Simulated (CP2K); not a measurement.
# AsF3 (SMILES F[As](F)F): HF/STO-3G

What is the vertical singlet–triplet gap of AsF3 at HF/STO-3G? 

Program for the calculation: CP2K 2026.2.

4 further runs of the same task are left out: 2 that didn't finish, 2 set aside as unsound or not needed.

**Experimental background.**

Arsenic trifluoride is a pyramidal molecule of C₃ᵥ symmetry. The values below are for the gas and are taken from reference works.

The As–F bond length is given as 1.706 Å [8], as 1.710 Å from electron diffraction and microwave work [7], and, in an older value, as 1.712 ± 0.005 Å [9]. The F–As–F angle is given as 95.8° [5], 95.9°, again from electron diffraction and microwave work [7], and 96.2° [6]. These values span 0.006 Å and 0.4°. A rotational constant of 0.1961011 cm⁻¹ is listed [10]; its size matches B, for rotation about an axis perpendicular to the threefold axis. Arsenic and fluorine each have a single stable isotope, so it refers to one isotopologue.

The vibrational frequencies are 738.5 cm⁻¹ for the symmetric stretch ν₁ (A₁), 336.8 cm⁻¹ for the symmetric bend ν₂ (A₁), 698.8 cm⁻¹ for the degenerate stretch ν₃ (E) and 262.0 cm⁻¹ for the degenerate bend ν₄ (E) [4]. Anharmonicity places observed stretching fundamentals below the harmonic frequencies, here by roughly 1%, which is far more than the last quoted digit.

The electric dipole moment is 2.59 ± 0.05 D [3]. In the ultraviolet photoelectron spectrum the first band, assigned to ionisation from an a₁ orbital, has a vertical energy of 13.00 eV [11].

The enthalpy of formation of the gas from the elements is −187.80 kcal/mol at 298 K and −186.82 kcal/mol at 0 K [2]. An older compilation gives −218.3 kcal/mol at 25 °C [1]; this is about 30 kcal/mol more negative than the usual value, near −188 kcal/mol, and is doubtful. Zero-point energy is greater in the molecule than in the elements from which it forms, so a static reaction energy should be more negative than the 0 K enthalpy, by roughly 2 kcal/mol.

Sources

[1] a printed reference work, on standard heats of formation of inorganic compounds
[2] a printed reference work, on standard thermochemical data for arsenic and barium compounds
[3] a printed reference work, on gas-phase electric dipole moments of inorganic molecules
[4] a printed reference work, on vibrational frequencies of pyramidal inorganic molecules and ions
[5] a printed reference work, on bond angles and electron pair repulsion in molecules
[6] a printed reference work, on shapes of AB3 molecules and bond angles
[7] a printed reference work, on gas-phase structures of small inorganic molecules
[8] a printed reference work, on bond lengths and angles of gas-phase molecules
[9] a printed reference work, on bonding and structure of organoarsenic and organoantimony compounds
[10] a printed reference work, on rotational constants and geometries of four-atomic molecules
[11] a printed reference work, on ultraviolet photoelectron ionization energies of small molecules

The runs below aren't set against these values.

## (1) The molecule

The species is AsF3 (4 atoms), meant as a singlet with charge 0. SMILES: `F[As](F)F`. The coordinates come from a PBE0-D4/def2-TZVP relaxation.

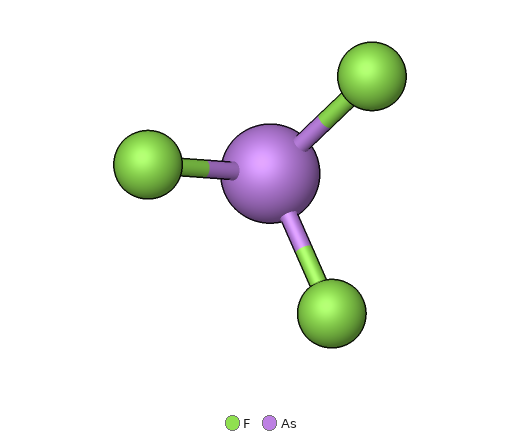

The structure, seen from a chosen angle (fluorine green, arsenic purple).

## (2) A single-point energy at HF/STO-3G

Input file qs.inp:

```
&GLOBAL
 PROJECT qs
 RUN_TYPE ENERGY
 PRINT_LEVEL MEDIUM
&END GLOBAL
&FORCE_EVAL
 METHOD QUICKSTEP
 &DFT
  BASIS_SET_FILE_NAME ./sto_3g.basis
  POTENTIAL_FILE_NAME POTENTIAL
  &QS
   METHOD GAPW
   EPS_DEFAULT 1.0E-10
  &END QS
  ! plane-wave cutoff in Ry
  &MGRID
   CUTOFF 280
   REL_CUTOFF 50
   NGRIDS 4
  &END MGRID
  ! isolated system
  &POISSON
   PERIODIC NONE
   POISSON_SOLVER MULTIPOLE
  &END POISSON
  ! self-consistent field
  &SCF
   SCF_GUESS ATOMIC
   EPS_SCF 1.0E-07
   MAX_SCF 80
   ADDED_MOS 5
   &DIAGONALIZATION
    ALGORITHM STANDARD
   &END DIAGONALIZATION
   &MIXING
    METHOD DIRECT_P_MIXING
    ALPHA 0.4
   &END MIXING
  &END SCF
  ! functional
  &XC
   &XC_FUNCTIONAL NONE
   &END XC_FUNCTIONAL
   &HF
    FRACTION 1
    &SCREENING
     EPS_SCHWARZ 1.0E-10
    &END SCREENING
    &MEMORY
     MAX_MEMORY 1050
    &END MEMORY
   &END HF
  &END XC
  ! extra output
  &PRINT
   &MOMENTS
    PERIODIC F
    REFERENCE COM
    MAX_MOMENT 1
   &END MOMENTS
   &MO ON
    ENERGIES T
    OCCUPATION_NUMBERS T
    NDIGITS 6
    &EACH
     QS_SCF 0
    &END EACH
    ADD_LAST NUMERIC
   &END MO
   &LOWDIN ON
   &END LOWDIN
   &HIRSHFELD OFF
   &END HIRSHFELD
  &END PRINT
 &END DFT
 ! atoms, cell and kinds
 &SUBSYS
  ! box in angstrom
  &CELL
   ABC 8.7 8.8 9.5
   PERIODIC NONE
  &END CELL
  &COORD
   F     -0.445870     0.395590     1.362650
   As    -0.461950    -0.457240    -0.125630
   F      1.203970    -0.865930    -0.112740
   F     -0.296160     0.927580    -1.124280
  &END COORD
  &TOPOLOGY
   &CENTER_COORDINATES
   &END CENTER_COORDINATES
  &END TOPOLOGY
  &KIND F
   BASIS_SET STO-3G
   POTENTIAL ALL
   LEBEDEV_GRID 194
   RADIAL_GRID 100
  &END KIND
  &KIND As
   BASIS_SET STO-3G
   POTENTIAL ALL
   LEBEDEV_GRID 194
   RADIAL_GRID 100
  &END KIND
 &END SUBSYS
&END FORCE_EVAL
```

Command:

```console
OMP_NUM_THREADS=1 cp2k.psmp -i qs.inp -o qs.out
```

What it wrote:

```text
CP2K| version string:                                       CP2K version 2026.2
[...]
 GLOBAL| Method name                                                        CP2K
[...]
 GLOBAL| Run type                                                         ENERGY
[...]
 *** WARNING in qs_environment.F:2210 :: More added MOs requested than     ***
 *** available. The full set of unoccupied MOs will be used. Use           ***
 *** 'ADDED_MOS -1' to always use all available MOs and to get rid of this ***
[...]
 DFT| Spin restricted Kohn-Sham (RKS) calculation                            RKS
 DFT| Multiplicity                                                             1
[...]
 DFT| Charge                                                                   0
[...]
 QS| Method:                                                                GAPW
[...]
 QS| Density cutoff [a.u.]:                                                140.0
[...]
 QS| Relative density cutoff [a.u.]:                                        25.0
[...]
                             - Atoms:                                          4
[...]
                             - Spherical basis functions:                     33
[...]
 Number of electrons:                                                         60
[...]
     1 P_Mix/Diag. 0.40E+00    0.7     0.78863857     -2502.9556983539 -2.50E+03
[...]
    16 DIIS/Diag.  0.52E-07    0.1     0.00000003     -2503.3930634200  4.55E-13
  *** SCF run converged in    16 steps ***
[...]
  Overlap energy of the core charge distribution:               0.00000249705406
  Self energy of the core charge distribution:               -904.46176182699696
  Core Hamiltonian energy:                                  -1793.99589435708913
  Hartree energy:                                              73.29972514064811
  Exchange-correlation energy:                                  0.00000000000000
  Hartree-Fock Exchange energy:                              -113.57308522287384
[...]
                     Mulliken Population Analysis
 #  Atom  Element  Kind  Atomic population                           Net charge
       1     F        1          9.297601                             -0.297601
       2     As       2         32.107838                              0.892162
       3     F        1          9.297272                             -0.297272
       4     F        1          9.297289                             -0.297289
 # Total charge                             60.000000                 -0.000000
[...]
  Dipole moment [Debye]
    X= -0.8785036E+00 Y= -0.8726254E+00 Z= -0.2426160E+00  Total=      1.2617869
 ENERGY| Total FORCE_EVAL ( QS ) energy [hartree]          -2503.393063420048293
[...]
```

Wall time 3.3 s (1 thread of Arm Neoverse V2, shared host); peak memory 0.4 GiB.

## (3) The triplet

Input file gas.inp:

```
&GLOBAL
 PROJECT_NAME gas
 RUN_TYPE ENERGY
 PRINT_LEVEL MEDIUM
&END GLOBAL

&FORCE_EVAL
 METHOD QUICKSTEP
 &DFT
  BASIS_SET_FILE_NAME ./sto_3g.basis
  POTENTIAL_FILE_NAME POTENTIAL
  MULTIPLICITY 3
  UKS T
  &QS
   METHOD GAPW
   EPS_DEFAULT 1.0E-10
  &END QS
  &MGRID
   CUTOFF 280
   REL_CUTOFF 50
   NGRIDS 4
  &END MGRID
  &POISSON
   PERIODIC NONE
   POISSON_SOLVER MULTIPOLE
  &END POISSON
  &SCF
   SCF_GUESS ATOMIC
   EPS_SCF 1.0E-07
   MAX_SCF 80
   ADDED_MOS 5
   &DIAGONALIZATION
    ALGORITHM STANDARD
   &END DIAGONALIZATION
   &MIXING
    METHOD DIRECT_P_MIXING
    ALPHA 0.4
   &END MIXING
  &END SCF
  &XC
   &XC_FUNCTIONAL NONE
   &END XC_FUNCTIONAL
   &HF
    FRACTION 1
    &SCREENING
     EPS_SCHWARZ 1.0E-10
    &END SCREENING
    &MEMORY
     MAX_MEMORY 1050
    &END MEMORY
   &END HF
  &END XC
  &PRINT
   &MOMENTS
    PERIODIC F
    REFERENCE COM
    MAX_MOMENT 1
   &END MOMENTS
   &MO ON
    ENERGIES T
    OCCUPATION_NUMBERS T
    NDIGITS 6
    &EACH
     QS_SCF 0
    &END EACH
    ADD_LAST NUMERIC
   &END MO
   &LOWDIN ON
   &END LOWDIN
   &HIRSHFELD OFF
   &END HIRSHFELD
   &MO_MOLDEN ON
    NDIGITS 8
   &END MO_MOLDEN
  &END PRINT
 &END DFT
 &SUBSYS
  &CELL
   ABC 8.7 8.8 9.5
   PERIODIC NONE
  &END CELL
  &COORD
   F      3.533120     4.764765     5.993465
   As     3.517040     3.911935     4.505185
   F      5.182960     3.503245     4.518075
   F      3.682830     5.296755     3.506535
  &END COORD
  &KIND F
   BASIS_SET STO-3G
   POTENTIAL ALL
   LEBEDEV_GRID 194
   RADIAL_GRID 100
  &END KIND
  &KIND As
   BASIS_SET STO-3G
   POTENTIAL ALL
   LEBEDEV_GRID 194
   RADIAL_GRID 100
  &END KIND
 &END SUBSYS
&END FORCE_EVAL
```

Command:

```console
OMP_NUM_THREADS=1 cp2k.psmp -i gas.inp -o gas.out
```

What it wrote, cut to the lines that bear on the results:

```text
CP2K| version string:                                       CP2K version 2026.2
[...]
 GLOBAL| Method name                                                        CP2K
[...]
 GLOBAL| Run type                                                         ENERGY
[...]
 DFT| Spin unrestricted (spin-polarized) Kohn-Sham calculation               UKS
 DFT| Multiplicity                                                             3
[...]
 DFT| Charge                                                                   0
[...]
 QS| Method:                                                                GAPW
[...]
 QS| Density cutoff [a.u.]:                                                140.0
[...]
 QS| Relative density cutoff [a.u.]:                                        25.0
[...]
                             - Atoms:                                          4
[...]
                             - Spherical basis functions:                     33
[...]
 Number of electrons:                                                         31
[...]
     1 P_Mix/Diag. 0.40E+00    0.7     0.58695025     -2503.0809754896 -2.50E+03
[...]
    68 DIIS/Diag.  0.33E-06    0.2     0.00000010     -2503.1329184583  0.00E+00
  *** SCF run converged in    68 steps ***
[...]
  Overlap energy of the core charge distribution:               0.00000249705406
  Self energy of the core charge distribution:               -904.46176182699696
  Core Hamiltonian energy:                                  -1794.07113632508799
  Hartree energy:                                              73.32569692583472
  Exchange-correlation energy:                                  0.00000000000000
  Hartree-Fock Exchange energy:                              -113.55084510941106
[...]
  Ideal and single determinant S**2 :                    2.000000       2.008829
[...]
                     Mulliken Population Analysis
 #  Atom  Element  Kind  Atomic population (alpha,beta) Net charge  Spin moment
       1     F        1         4.955904     4.070441    -0.026346     0.885463
       2     As       2        16.709863    15.686118     0.604019     1.023745
[...]
  Dipole moment [Debye]
    X= -0.8586896E+00 Y= -0.1707467E+00 Z=  0.9730037E+00  Total=      1.3089074
 ENERGY| Total FORCE_EVAL ( QS ) energy [hartree]          -2503.132918458330096
[...]
```

Run time: 16 s. Hardware: 1 thread of Arm Neoverse V2, shared host; peak memory 0.42 GiB.

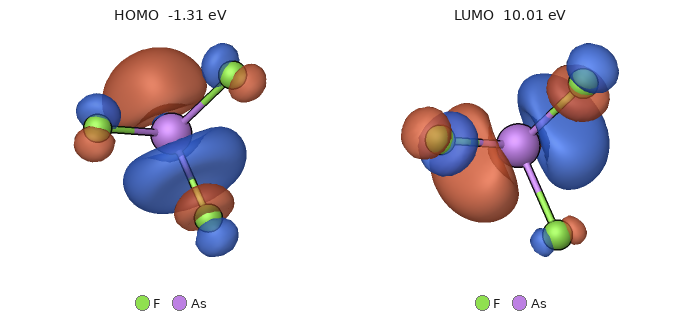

Frontier orbitals of this run (spin up), surfaces at ±0.2 Å^-3/2.

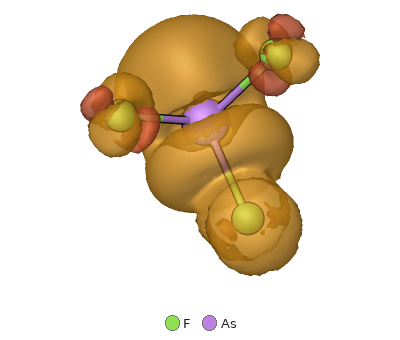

Spin density, surfaces at ±0.03 e/Å³.

## (4) Results

Level: HF/STO-3G.

| quantity | value |
| --- | --- |
| singlet: total energy | -2503.39306 Eh |
| singlet: dipole moment | 1.26 D |
| singlet: HOMO energy | -8.30 eV |
| singlet: LUMO energy | 9.61 eV |
| singlet: HOMO–LUMO gap | 17.92 eV |
| triplet: total energy | -2503.13292 Eh |
| triplet: dipole moment | 1.31 D |
| triplet: HOMO energy (highest over α and β) | -1.31 eV |
| triplet: LUMO energy (lowest over α and β) | 3.34 eV |
| triplet: ⟨S²⟩ | 2.009 |
| vertical energy of the triplet above the singlet | 7.079 eV |

In words: At this shape the triplet lies 7.08 eV (683 kJ/mol) above the singlet. In a minimal basis such a difference can be off by several eV, whatever the method.
